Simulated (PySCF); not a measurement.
**doublet PH+: levels of theory compared**

Aim: a comparison of 5 runs (UHF/STO-3G, UHF/3-21G, UB3LYP/6-31G*, USCS-MP2/cc-pVTZ, UCCSDT/cc-pVTZ) of doublet PH+. The job is set up through a Python script.

The calculation is run with PySCF 2.14.0.

**What is known from experiment.**

The values here are for the free PH radical in the gas phase and its deuterated form PD, all taken from reference works. For the X ³Σ⁻ ground state, an equilibrium P–H bond length of 1.422 Å is tabulated [2]. Rotational analysis of the emission bands of ³¹P²H gives r₀ = 1.429 Å in the same state and 1.461 Å in the excited A ³Π state [3], so the bond lengthens by 0.032 Å on excitation. The r₀ values are effective lengths for the lowest vibrational level and include zero-point motion, which makes them longer than the equilibrium length by roughly 0.01 Å.

The rotational constants B₀, from the electronic emission spectrum, are 8.412 cm⁻¹ (X ³Σ⁻) and 8.025 cm⁻¹ (A ³Π) for ³¹P¹H, and 4.363 and 4.175 cm⁻¹ for the same two states of ³¹P²H [3]. Deuteration nearly halves B₀ because it almost doubles the reduced mass, while the drop from X to A in both isotopologues reflects the longer bond of the excited state. These constants also refer to the lowest vibrational level, and so lie slightly below the equilibrium constants.

The harmonic frequency ωₑ of the ground state is tabulated as 2380 cm⁻¹ [2], but this is an old value, and later measurements give about 2365 cm⁻¹. The electron affinity of the neutral radical is 1.03 eV [1].

Sources

[1] a printed reference work, on molecular dipole moments, polarizabilities and electron affinities
[2] a printed reference work, on ab initio calculations of small molecule properties
[3] a printed reference work, on spectroscopic constants of diatomic molecules

The runs below aren't set against these values.

### Step 1. The system as given

PH+: 2 atoms, total charge +1, spin state doublet. SMILES of the parent species: `[PH]`. The shape is that of a PBE0-D4/def2-TZVP optimisation. That shape belongs to the parent species and isn't relaxed for this state.

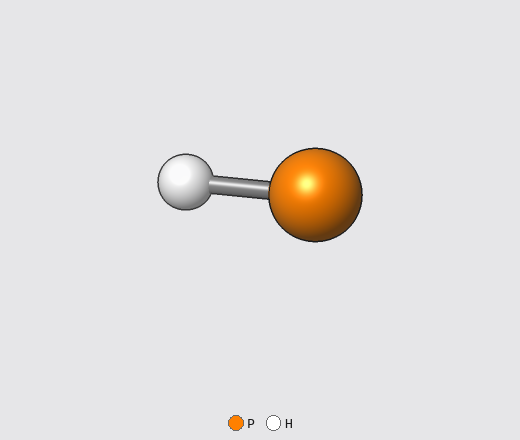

Viewed from a chosen angle; phosphorus orange, hydrogen white.

### Step 2. The energy at UHF/STO-3G (run 1)

File run.py:

```python
from pyscf import gto

system = gto.M(
    atom='P -0.000000 -0.000000 -0.014610; H 0.000000 0.000000 1.413680',
    basis='sto-3g',
    verbose=3,
    charge=1,
    max_memory=1860,
    spin=1,
)

hf = system.UHF()
hf.conv_tol = 1e-10
hf.kernel()
if not hf.converged:
    hf = hf.newton().run(hf.mo_coeff, hf.mo_occ)

e_tot = hf.e_tot
print('Final energy', e_tot)
```

On the command line:

```sh
$ OMP_NUM_THREADS=1 python run.py
```

Output:

```text
converged SCF energy = -337.18969355065  <S^2> = 0.75342605  2S+1 = 2.0034231
Final energy -337.18969355064974
```

Run time: 0.81 s. Hardware: 1 thread of Arm Neoverse V1, shared host; peak memory 0.12 GiB.

### Step 3. The energy at UHF/3-21G (run 2)

File calc.py:

```python
from pyscf import gto

system = gto.M(
    atom='''
P      0.000000     0.000000    -0.027609
H      0.000000     0.000000     2.671468
''',
    unit='bohr',
    charge=1,
    max_memory=1860,
    basis='3-21g',
    verbose=3,
    spin=1,
)

myscf = system.UHF()
myscf.conv_tol = 1e-10
myscf.kernel()
if not myscf.converged:
    myscf = myscf.newton().run(myscf.mo_coeff, myscf.mo_occ)

e_final = myscf.e_tot
print('Final energy', e_final)
```

On the command line:

```sh
$ OMP_NUM_THREADS=1 python calc.py
```

Output:

```text
converged SCF energy = -339.189888970492  <S^2> = 0.7530679  2S+1 = 2.0030655
Final energy -339.18988897049155
```

Wall time 0.81 s (1 thread of Arm Neoverse V1, shared host); peak memory 0.12 GiB.

Runs 3 to 4 aren't shown in full; the table further down has their settings and results.

### Step 4. A single-point energy at UCCSDT/cc-pVTZ (run 5)

File run.py:

```python
from pyscf import gto, scf, cc

mol = gto.M(
    atom='''
P      0.000000     0.000000    -0.027609
H      0.000000     0.000000     2.671468
''',
    unit='bohr',
    basis='cc-pvtz',
    verbose=3,
    spin=1,
    charge=1,
    max_memory=1860,
)

mf = scf.UHF(mol)
mf.conv_tol = 1e-10
mf.kernel()
if not mf.converged:
    mf = mf.newton().run(mf.mo_coeff, mf.mo_occ)

mycc = cc.CCSDT(mf, frozen=5)
mycc.kernel()
e_final = mycc.e_tot
print('Final energy', e_final)
```

On the command line:

```sh
$ OMP_NUM_THREADS=1 python run.py
```

Output:

```text
converged SCF energy = -340.942717668786  <S^2> = 0.7666267  2S+1 = 2.0165582
_make_eris_incore_UCCSDT

WARN: A large `blksize_v_aaa` is being used, which may cause large memory consumption
      for storing contraction intermediates. If memory is sufficient, consider using
      `pyscf.cc.uccsdt_highm.UCCSDT` instead.

WARN: A large `blksize_v_aab` is being used, which may cause large memory consumption
      for storing contraction intermediates. If memory is sufficient, consider using
      `pyscf.cc.uccsdt_highm.UCCSDT` instead.

UCCSDT converged
E(UCCSDT) = -341.0619583668836   E_corr = -0.1192406980979667
E_corr(same-spin) = -0.0132769153936422
E_corr(oppo-spin) = -0.105963782704325
Final energy -341.06195836688363
```

Wall time 29 s (1 thread of Arm Neoverse V1, shared host); peak memory 0.44 GiB.

### Step 5. All runs side by side

| run | level | integration grid | frozen core orbitals | energy (Eh) | HOMO energy (eV) | LUMO energy (eV) | ⟨S²⟩ | wall time |
| --- | --- | --- | --- | --- | --- | --- | --- | --- |
| 1 | UHF/STO-3G | – | – | -337.189694 | -18.17 | -6.49 | 0.753 | 0.81 s |
| 2 | UHF/3-21G | – | – | -339.189889 | -19.20 | -9.26 | 0.753 | 0.81 s |
| 3 | UB3LYP/6-31G* (spherical functions) | 5 | – | -341.501035 | -15.59 | -13.36 | 0.753 | 2.1 s |
| 4 | USCS-MP2/cc-pVTZ | – | 5 | -341.040233 | -19.27 | -8.90 | 0.767 | 1 s |
| 5 | UCCSDT/cc-pVTZ | – | 5 | -341.061958 | -19.27 | -8.90 | 0.767 | 29 s |

### Step 6. Results

```
                                                         quantity          value
                                              run 5: total energy  -341.06196 Eh
run 5: HOMO energy (Hartree–Fock orbitals) (highest over α and β)      -19.27 eV
 run 5: LUMO energy (Hartree–Fock orbitals) (lowest over α and β)       -8.90 eV
               run 5: correlation energy (5 core orbitals frozen)     -119.2 mEh
                         run 5: ⟨S²⟩ of the reference determinant          0.767
                                             run 5: T1 diagnostic          0.016
```

**Reading.** In run 1 the basis is minimal, so the values are rough. All runs together took 34 s, the longest 29 s.
